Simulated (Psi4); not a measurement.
# TPSS/6-31G(d) (Cholesky decomposition, spherical functions, cholesky tolerance 1e-05, sweep point 7) run of GeO (SMILES [O]=[Ge])

Aim: the vertical ionisation energy of GeO at TPSS/6-31G* (Cholesky decomposition, spherical functions, cholesky tolerance 1e-05, sweep point 7), from 2 runs. Input form: a Python script.

The calculation is run with Psi4 1.11.

2 further runs of the same task are left out: 2 for a known fault of the program.

**What is known from experiment.**

Germanium monoxide is a closed-shell diatomic with ten valence electrons, isovalent with CO and SiO, and it has a short, strong and polar multiple bond.

The equilibrium Ge–O distance in the X ¹Σ⁺ ground state, compiled from spectroscopy, is 1.625 Å [2]. Two other reference works give 1.651 Å [3] and 1.650 Å [4] for the gaseous molecule. These are old values, too long by about 0.03 Å, and the shorter distance is the one to set beside a computed equilibrium geometry.

The harmonic wavenumber ωₑ of the ground state is 986.49 cm⁻¹, also a compiled spectroscopic value [2]. The observed stretching fundamental of ⁷⁴Ge¹⁶O in an inert gas matrix is 973 cm⁻¹ [5]. The two are different quantities: anharmonicity lowers the fundamental by roughly 9 cm⁻¹, and the matrix can shift it further. A harmonic calculation therefore belongs beside ωₑ.

For the strength of the bond, reference works give 669 kJ/mol [6] and, in an older compilation, a dissociation energy of 6.89 eV [7]; on a common scale they differ by about 4 kJ/mol. Both are somewhat higher than the later accepted value of roughly 660 kJ/mol. The polarity of the bond appears in a total dipole moment of 3.282 D for the gaseous molecule [1].

The compiled standard entropy of the gas, 219.91 J/(mol K) [8], is an old value, lower than later tables by about 4 J/(mol K).

Sources

[1] a printed reference work, on electric dipole moments of small molecules
[2] a printed reference work, on spectroscopic constants of ground-state diatomic molecules
[3] a printed reference work, on bond energies and lengths of gaseous monoxides
[4] a printed reference work, on bond properties of heteronuclear diatomic molecules
[5] a printed reference work, on vibrational frequencies of diatomic molecules and radicals
[6] a printed reference work, on melting points, boiling points and bond dissociation energies
[7] a printed reference work, on electron affinities and diatomic molecule dissociation energies
[8] a printed reference work, on germanium electrode potentials and thermodynamic data

This is context; the session makes no direct comparison.

## 1. The structure to begin with

GeO: 2 atoms, total charge 0, spin state singlet. As SMILES, `[O]=[Ge]`. Geometry: a GFN2-xTB relaxation, a rough one for these elements and not checked as a minimum.

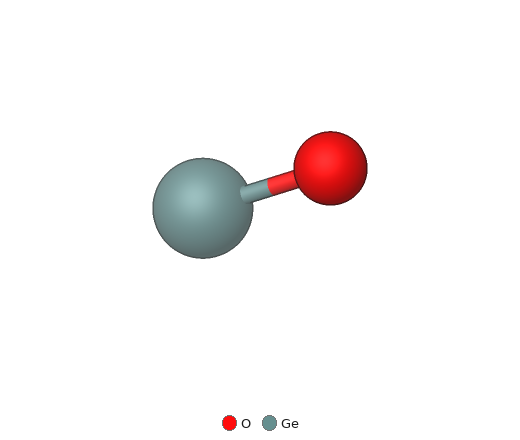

Viewed from a chosen angle; oxygen red, germanium teal.

## 2. The energy at TPSS/6-31G(d) (Cholesky decomposition, spherical functions, cholesky tolerance 1e-05, sweep point 7)

calc.py

```python
import psi4

psi4.set_memory('1600 MB')
psi4.set_num_threads(1)
psi4.core.set_output_file('geo.out', False)

molecule = psi4.geometry("""
0 1
O      0.000000     0.000000     0.000000
Ge     0.000000     0.000000     1.576490
symmetry c1
""")

psi4.set_options({
    'reference': 'rks',
    'puream': True,
    'scf_type': 'cd',
    'dft_radial_points': 99,
    'dft_spherical_points': 590,
    'cholesky_tolerance': 1e-05,
})

E, wfn = psi4.energy('tpss/6-31G*', molecule=molecule, return_wfn=True)
print('E =', round(E, 9))
```

Run with:

```bash
$ python calc.py
```

geo.out, cut to the lines that bear on the results:

```text
[...]
  Running in c1 symmetry.
[...]
  Nuclear repulsion =   85.931002373323025
[...]
  Multiplicity = 1
[...]
  Nalpha       = 20
  Nbeta        = 20
[...]
    Number of basis functions: 46
[...]
   @RKS iter   1: -2150.62320004628418   -2.03023e+00   5.91045e-02 ADIIS/DIIS
[...]
   @RKS iter  10: -2151.91920079133206   -2.31830e-08   1.87454e-07 DIIS
[...]
    Orbital Energies [Eh]
    ---------------------
    Doubly Occupied:
       1A   -397.724977     2A    -49.337857     3A    -43.879485
       4A    -43.879485     5A    -43.875468     6A    -18.900396
       7A     -6.071783     8A     -4.261086     9A     -4.261086
      10A     -4.252338    11A     -1.128821    12A     -1.117108
      13A     -1.117108    14A     -1.111522    15A     -1.111522
      16A     -0.860255    17A     -0.417754    18A     -0.287215
      19A     -0.287215    20A     -0.266121
[...]
  @RKS Final Energy: -2151.91920079133206
   => Energetics <=
    Nuclear Repulsion Energy =             85.9310023733230253
    One-Electron Energy =               -3168.0575306779742277
    Two-Electron Energy =                1017.7413796550360985
    DFT Exchange-Correlation Energy =     -87.5340521417171544
    Empirical Dispersion Energy =           0.0000000000000000
    VV10 Nonlocal Energy =                  0.0000000000000000
    Total Energy =                      -2151.9192007913320595
[...]
 Multipole Moments:
 ------------------------------------------------------------------------------------
     Multipole            Electronic (a.u.)      Nuclear  (a.u.)        Total (a.u.)
 ------------------------------------------------------------------------------------
 L = 1.  Multiply by 2.5417464519 to convert [e a0] to [Debye]
 Dipole X            :         -0.0000000            0.0000000           -0.0000000
 Dipole Y            :         -0.0000000            0.0000000           -0.0000000
 Dipole Z            :          3.6049296           -2.6350897            0.9698399
 Magnitude           :                                                    0.9698399
[...]
```

Standard output:

```text
E = -2151.919200791
```

It took 9.9 s on 1 thread of Intel Xeon Platinum 8375C at 2.90GHz (Ice Lake), shared host; peak memory 0.54 GiB.

## 3. The doublet cation

run.py

```python
import psi4

psi4.set_memory('1600 MB')
psi4.set_num_threads(1)
psi4.core.set_output_file('output.dat', False)

m = psi4.geometry("""
1 2
O      0.000000     0.000000     0.000000
Ge     0.000000     0.000000     1.576490
symmetry c1
""")

psi4.set_options({
    'basis': '6-31G*',
    'reference': 'uks',
    'puream': True,
    'scf_type': 'cd',
    'dft_radial_points': 99,
    'dft_spherical_points': 590,
    'cholesky_tolerance': 1e-05,
    'maxiter': 150,
})

e, wfn = psi4.energy('TPSS', return_wfn=True)
print(f'total energy {e:.8f} hartree = {e * 27.211386:.5f} eV')
```

Run with:

```bash
$ python run.py
```

output.dat:

```text
[...]
  Running in c1 symmetry.
[...]
  Nuclear repulsion =   85.931002373323025
[...]
  Multiplicity = 2
[...]
  Nalpha       = 20
  Nbeta        = 19
[...]
    Number of basis functions: 46
[...]
   @UKS iter   1: -2150.27447486605934   -1.68151e+00   5.85597e-02 DIIS/ADIIS
[...]
   @UKS iter  10: -2151.51376564147449   -3.86203e-08   5.21983e-07 DIIS
[...]
   @S^2 Observed:                7.553349456E-01
[...]
    Orbital Energies [Eh]
    ---------------------
    Alpha Occupied:
       1A   -398.092071     2A    -49.700280     3A    -44.241756
       4A    -44.241756     5A    -44.240184     6A    -19.256394
       7A     -6.433420     8A     -4.620368     9A     -4.620368
      10A     -4.618683    11A     -1.494221    12A     -1.473904
      13A     -1.473904    14A     -1.473822    15A     -1.473822
      16A     -1.206309    17A     -0.761077    18A     -0.618519
      19A     -0.603392    20A     -0.603390
    Alpha Virtual:
      21A     -0.387305    22A     -0.387304    23A     -0.235434
      24A     -0.115637    25A     -0.046425    26A     -0.046425
[...]
  @UKS Final Energy: -2151.51376564147449
   => Energetics <=
    Nuclear Repulsion Energy =             85.9310023733230253
    One-Electron Energy =               -3154.0171354748576960
    Two-Electron Energy =                1003.7936080282611329
    DFT Exchange-Correlation Energy =     -87.2212405682007841
    Empirical Dispersion Energy =           0.0000000000000000
    VV10 Nonlocal Energy =                  0.0000000000000000
    Total Energy =                      -2151.5137656414744924
[...]
 Multipole Moments:
 ------------------------------------------------------------------------------------
     Multipole            Electronic (a.u.)      Nuclear  (a.u.)        Total (a.u.)
 ------------------------------------------------------------------------------------
 L = 1.  Multiply by 2.5417464519 to convert [e a0] to [Debye]
 Dipole X            :         -0.0000003            0.0000000           -0.0000003
 Dipole Y            :         -0.0000000            0.0000000           -0.0000000
 Dipole Z            :          3.6884069           -2.6350897            1.0533171
 Magnitude           :                                                    1.0533171
[...]
```

The script printed:

```text
total energy -2151.51376564 hartree = -58545.67156 eV
```

Wall time 13 s (1 thread of Intel Xeon Platinum 8375C at 2.90GHz (Ice Lake), shared host); peak memory 0.54 GiB.

## 4. Results

At TPSS/6-31G* (Cholesky decomposition, spherical functions, cholesky tolerance 1e-05, sweep point 7):

```
                                          quantity           value
                         singlet GeO: total energy  -2151.91920 Eh
                        singlet GeO: dipole moment          2.47 D
                          singlet GeO: HOMO energy        -7.24 eV
                          singlet GeO: LUMO energy        -2.53 eV
                        singlet GeO: HOMO–LUMO gap         4.71 eV
                      doublet cation: total energy  -2151.51377 Eh
doublet cation: HOMO energy (highest over α and β)       -16.10 eV
 doublet cation: LUMO energy (lowest over α and β)       -14.82 eV
                              doublet cation: ⟨S²⟩           0.755
vertical ionisation energy (to the doublet cation)       11.032 eV
```

In words: Removing an electron at fixed nuclei costs 11.03 eV (254 kcal/mol). The negative HOMO energy of the first species, 7.24 eV, lies 3.79 eV below that difference.
